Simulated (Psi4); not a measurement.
# GeH4 (SMILES [H][Ge]([H])([H])[H]) at SVWN5/cc-pVTZ

Aim: the energy change on altering one bond length of GeH4 at SVWN5/cc-pVTZ, from 2 runs. 

Program for the calculation: Psi4 1.11.

**What is known from experiment.**

All the values below are taken from reference works and serve as general checks on a calculation rather than fine tests.

The Ge-H bond length of the tetrahedral molecule is given as 1.5251 Å, from infrared and Raman spectroscopy [2], and as 1.527 Å [1]. The two differ by about 0.002 Å, so either can serve as the reference for a computed geometry.

The fundamentals from vibrational spectroscopy are ν1 (a1) at 2106 cm⁻¹, ν2 (e) at 930.9 cm⁻¹, ν3 (t2) at 2113.6 cm⁻¹ and ν4 (t2) at 819.3 cm⁻¹ [3]. The antisymmetric stretch is also listed at 2114 cm⁻¹ [1]. In these older values the two stretches lie about 8 cm⁻¹ apart; later high-resolution work puts them closer still, within roughly 1 cm⁻¹, so their order is a poor test of a harmonic calculation. Against a static calculation, zero-point motion lengthens the bond by roughly 0.01 Å, and anharmonicity lowers the stretching fundamentals by roughly 80 cm⁻¹ from their harmonic values.

Soft X-ray absorption shows Ge 3p excitation lines at 124.7 and 129.7 eV [4]. These compare with energies of core-excited states, not with ground-state orbital energies.

The ⁷³Ge NMR shift is −283.7 ppm relative to Me4Ge [5], probably measured in the liquid or in solution rather than in the gas, so it is only a rough guide for the free molecule; a computed counterpart needs the shielding of both molecules at the same level of theory.

Two energies call for caution. The proton affinity, for formation of GeH5⁺, is 166.2 kcal/mol from work of 1980 [6]; it is tied to the scale of its time, and the later scale is higher. The first ionisation potential is listed as 11.33 eV [6], an old onset value well above the adiabatic threshold of about 10.5 eV from later photoionisation work, and it is not a sound reference for an adiabatic calculation.

Sources

[1] a printed reference work, on XH stretching frequencies of simple hydrides
[2] a printed reference work, on gas-phase molecular structures, bond lengths and angles
[3] a printed reference work, on vibrational frequencies of small polyatomic molecules
[4] a printed reference work, on synchrotron absorption and photoionization spectroscopy of molecules
[5] a printed reference work, on NMR chemical shifts of germanium, tin and lead
[6] a printed reference work, on gas-phase ion energetics and ionization potentials

This is context; the session makes no direct comparison.

## 1. The system as given

The species is GeH4 (5 atoms), meant as a singlet with charge 0. SMILES: `[H][Ge]([H])([H])[H]`. Geometry: a GFN2-xTB relaxation, a rough one for these elements and not checked as a minimum.

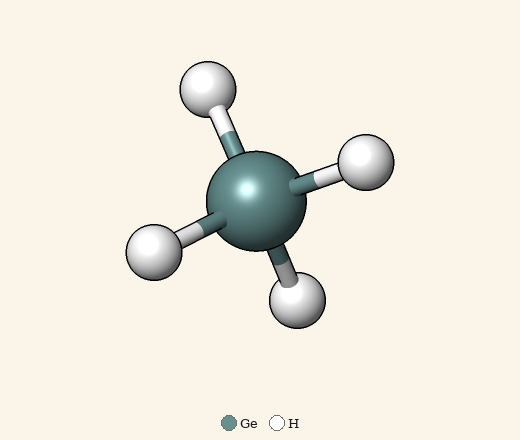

Viewed from a chosen angle; germanium teal, hydrogen white.

## 2. Energy and forces at SVWN5/cc-pVTZ

input.inp

```
memory 1600 MB

molecule {
  Ge
  H 1 R2
  H 1 R3 2 A3
  H 1 R4 2 A4 3 D4
  H 1 R5 2 A5 3 D5

  R2 = 1.4823
  R3 = 1.482833
  A3 = 109.4048
  R4 = 1.482429
  A4 = 109.46502
  D4 = -120.10812
  R5 = 1.482951
  A5 = 109.4799
  D5 = 119.95499
  symmetry c1
  no_reorient
  no_com
}

set basis cc-pVTZ
set puream true
set e_convergence 1e-09
set d_convergence 1e-08
set scf_type pk
set dft_radial_points 99
set dft_spherical_points 590

e, wfn = gradient("scf", dft_functional={"name": "SVWN5", "x_functionals": {"LDA_X": {}}, "c_functionals": {"LDA_C_VWN": {}}}, return_wfn=True)
oeprop(wfn, "MULLIKEN_CHARGES", "QUADRUPOLE", "WIBERG_LOWDIN_INDICES", title="SCF")
```

The run is started by

```bash
psi4 -n 1 input.inp input.out
```

input.out:

```text
[...]
  Running in c1 symmetry.
[...]
  Nuclear repulsion =   46.996950891089412
[...]
  Multiplicity = 1
[...]
  Nalpha       = 18
  Nbeta        = 18
[...]
    Number of basis functions: 99
[...]
   @RKS iter   1: -2074.60824108956103   -1.32699e+00   2.45715e-02 ADIIS/DIIS
[...]
   @RKS iter  10: -2076.22433967923689   -3.63798e-12   1.43873e-09 DIIS
[...]
    Orbital Energies [Eh]
    ---------------------
    Doubly Occupied:
       1A   -396.318419     2A    -49.090762     3A    -43.760352
       4A    -43.760350     5A    -43.760348     6A     -5.935890
       7A     -4.168769     8A     -4.168765     9A     -4.168760
      10A     -1.096738    11A     -1.096731    12A     -1.096725
      13A     -1.093359    14A     -1.093354    15A     -0.524999
      16A     -0.311575    17A     -0.311399    18A     -0.311296
[...]
  @RKS Final Energy: -2076.22433967923689
   => Energetics <=
    Nuclear Repulsion Energy =             46.9969508910894120
    One-Electron Energy =               -2990.0866711542330449
    Two-Electron Energy =                 944.1204147591563469
    DFT Exchange-Correlation Energy =     -77.2550341752495484
    Empirical Dispersion Energy =           0.0000000000000000
    VV10 Nonlocal Energy =                  0.0000000000000000
    Total Energy =                      -2076.2243396792368912
[...]
  -Total Gradient:
     Atom            X                  Y                   Z
    ------   -----------------  -----------------  -----------------
       1       -0.000200462727    -0.000034287786     0.000130089461
       2       -0.000008616674     0.000035409047    -0.018089021972
       3        0.000061724028    -0.016815016880     0.006000534378
       4        0.014725656766     0.008440139553     0.006029449684
       5       -0.014578014430     0.008373943637     0.005929151304
[...]
 Multipole Moments:
 ------------------------------------------------------------------------------------
     Multipole            Electronic (a.u.)      Nuclear  (a.u.)        Total (a.u.)
 ------------------------------------------------------------------------------------
 L = 1.  Multiply by 2.5417464519 to convert [e a0] to [Debye]
 Dipole X            :         -0.0028997            0.0022070           -0.0006927
 Dipole Y            :          0.0007642           -0.0006202            0.0001440
 Dipole Z            :         -0.0013594            0.0011342           -0.0002251
 Magnitude           :                                                    0.0007424
 L = 2.  Multiply by 1.3450342976 to convert [e a0^2] to [Debye ang]
 Quadrupole XX       :        -25.7870346           10.4605332          -15.3265014
 Quadrupole XY       :         -0.0065082            0.0077336            0.0012254
[...]
  Mulliken Charges: (a.u.)
   Center  Symbol    Alpha    Beta     Spin     Total
       1    GE    16.01261 16.01261  0.00000 -0.02523
       2     H     0.49682  0.49682  0.00000  0.00636
       3     H     0.49686  0.49686  0.00000  0.00628
       4     H     0.49682  0.49682  0.00000  0.00636
       5     H     0.49689  0.49689  0.00000  0.00623
   Total alpha = 18.00000, Total beta = 18.00000, Total charge =  0.00000
  Wiberg Bond Indices using Orthogonal Lowdin Orbitals:
[...]
```

Run time: 77 s. Hardware: 1 thread of Intel Xeon Platinum 8488C (Sapphire Rapids), shared host; peak memory 1.4 GiB.

## 3. The distorted shape, same level

run.py

```python
import psi4

psi4.set_memory('1600 MB')
psi4.set_num_threads(1)
psi4.set_output_file('geh4.out', False)

geom = psi4.geometry("""
0 1
Ge     1.60508613    -2.75094235     1.07307342
H      1.62655342    -2.78607236     3.87391210
H      4.24083833    -2.73281988     0.12201206
H     -1.33718910     2.29403303    -0.89501209
H      0.28414867    -5.03129376     0.11997115
units au
symmetry c1
""")

psi4.set_options({
    'basis': 'cc-pVTZ',
    'puream': True,
    'e_convergence': 1e-09,
    'd_convergence': 1e-08,
    'scf_type': 'pk',
    'dft_radial_points': 99,
    'dft_spherical_points': 590,
})

E, wfn = psi4.gradient('scf', dft_functional={"name": "SVWN5", "x_functionals": {"LDA_X": {}}, "c_functionals": {"LDA_C_VWN": {}}}, molecule=geom, return_wfn=True)
psi4.oeprop(wfn, 'QUADRUPOLE', 'WIBERG_LOWDIN_INDICES', 'MAYER_INDICES')
print('gradient / Eh bohr^-1')
print(E.np.round(6))
print(f'energy = {wfn.energy():.10f} Eh')
for k, v in sorted(psi4.core.scalar_variables().items()):
    print(f'{k:45s} {v:18.10f}')
```

The run is started by

```bash
python run.py
```

geh4.out:

```text
[...]
  Running in c1 symmetry.
[...]
  Nuclear repulsion =   40.506815275692091
[...]
  Multiplicity = 1
[...]
  Nalpha       = 18
  Nbeta        = 18
[...]
    Number of basis functions: 99
[...]
   @RKS iter   1: -2073.94878564416649   -9.30480e-01   2.50285e-02 DIIS/ADIIS
[...]
   @RKS iter  19: -2076.07992627786962   -7.04858e-11   2.50113e-09 DIIS
[...]
    Orbital Energies [Eh]
    ---------------------
    Doubly Occupied:
       1A   -396.358786     2A    -49.128787     3A    -43.800243
       4A    -43.797967     5A    -43.797966     6A     -5.973389
       7A     -4.210058     8A     -4.204210     9A     -4.204207
      10A     -1.133466    11A     -1.133200    12A     -1.133195
      13A     -1.128966    14A     -1.128960    15A     -0.532283
      16A     -0.333850    17A     -0.333775    18A     -0.219760
[...]
  @RKS Final Energy: -2076.07992627786962
   => Energetics <=
    Nuclear Repulsion Energy =             40.5068152756920909
    One-Electron Energy =               -2975.9618765515360792
    Two-Electron Energy =                 936.4653727198389106
    DFT Exchange-Correlation Energy =     -77.0902377218642982
    Empirical Dispersion Energy =           0.0000000000000000
    VV10 Nonlocal Energy =                  0.0000000000000000
    Total Energy =                      -2076.0799262778696175
[...]
  -Total Gradient:
     Atom            X                  Y                   Z
    ------   -----------------  -----------------  -----------------
       1        0.014200623353    -0.024285384123     0.009696909499
       2        0.002962974375    -0.005041605109    -0.019550444582
       3       -0.017042982364    -0.005471158671     0.009389373967
       4       -0.013271168751     0.022733509933    -0.008867445797
       5        0.013150586293     0.012064732232     0.009331420776
[...]
 Multipole Moments:
 ------------------------------------------------------------------------------------
     Multipole            Electronic (a.u.)      Nuclear  (a.u.)        Total (a.u.)
 ------------------------------------------------------------------------------------
 L = 1.  Multiply by 2.5417464519 to convert [e a0] to [Debye]
 Dipole X            :          1.2300142           -0.8585100            0.3715041
 Dipole Y            :         -2.1062522            1.4687835           -0.6374687
 Dipole Z            :          0.8215179           -0.5727400            0.2487778
 Magnitude           :                                                    0.7786348
 L = 2.  Multiply by 1.3450342976 to convert [e a0^2] to [Debye ang]
 Quadrupole XX       :        -33.8747671           17.2983383          -16.5764288
 Quadrupole XY       :         12.9904148          -11.6969454            1.2934694
[...]
```

Standard output:

```text
gradient / Eh bohr^-1
[[ 0.014201 -0.024285  0.009697]
 [ 0.002963 -0.005042 -0.01955 ]
 [-0.017043 -0.005471  0.009389]
 [-0.013271  0.022734 -0.008867]
 [ 0.013151  0.012065  0.009331]]
energy = -2076.0799262779 Eh
CURRENT ENERGY                                  -2076.0799262779
CURRENT REFERENCE ENERGY                        -2076.0799262779
DD SOLVATION ENERGY                                 0.0000000000
DFT FUNCTIONAL TOTAL ENERGY                     -2076.0799262779
DFT TOTAL ENERGY                                -2076.0799262779
DFT VV10 ENERGY                                     0.0000000000
DFT XC ENERGY                                     -77.0902377219
GRID ELECTRONS ALPHA                               18.0000000206
GRID ELECTRONS BETA                                18.0000000206
GRID ELECTRONS TOTAL                               36.0000000413
NUCLEAR REPULSION ENERGY                           40.5068152757
ONE-ELECTRON ENERGY                             -2975.9618765515
PCM POLARIZATION ENERGY                             0.0000000000
PE ENERGY                                           0.0000000000
SCF ITERATION ENERGY                            -2076.0799262779
SCF ITERATIONS                                     19.0000000000
SCF TOTAL ENERGY                                -2076.0799262779
TWO-ELECTRON ENERGY                               936.4653727198
XC GRID RADIAL POINTS                              99.0000000000
XC GRID SPHERICAL POINTS                          590.0000000000
XC GRID TOTAL POINTS                           280849.0000000000
```

Wall time 75 s (1 thread of Intel Xeon Platinum 8488C (Sapphire Rapids), shared host); peak memory 1.4 GiB.

## 4. Outcome

At SVWN5/cc-pVTZ:

| quantity | value |
| --- | --- |
| first shape: total energy | -2076.22434 Eh |
| first shape: dipole moment | 0.00 D |
| first shape: HOMO energy | -8.47 eV |
| first shape: LUMO energy | 0.48 eV |
| first shape: HOMO–LUMO gap | 8.95 eV |
| first shape: largest force on an atom | 0.930 eV/Å |
| distorted shape: total energy | -2076.07993 Eh |
| distorted shape: dipole moment | 1.98 D |
| distorted shape: HOMO energy | -5.98 eV |
| distorted shape: LUMO energy | -4.60 eV |
| distorted shape: HOMO–LUMO gap | 1.38 eV |
| distorted shape: largest force on an atom | 1.530 eV/Å |
| energy change with the Ge1–H4 bond stretched from 1.482 to 3.261 Å | 3.930 eV |

What this shows: One bond (distorted shape) is far stretched, which a spin-restricted single reference describes badly; a broken-symmetry solution may lie lower. With the Ge1–H4 bond stretched from 1.482 to 3.261 Å the energy rises by 3.93 eV (91 kcal/mol). The first shape isn't relaxed at this level, so the change isn't measured from a minimum. A restricted reference can't describe the breaking bond well at this length. The largest force (first shape) is 0.93 eV/Å: the shape isn't a stationary point for this species at this level.
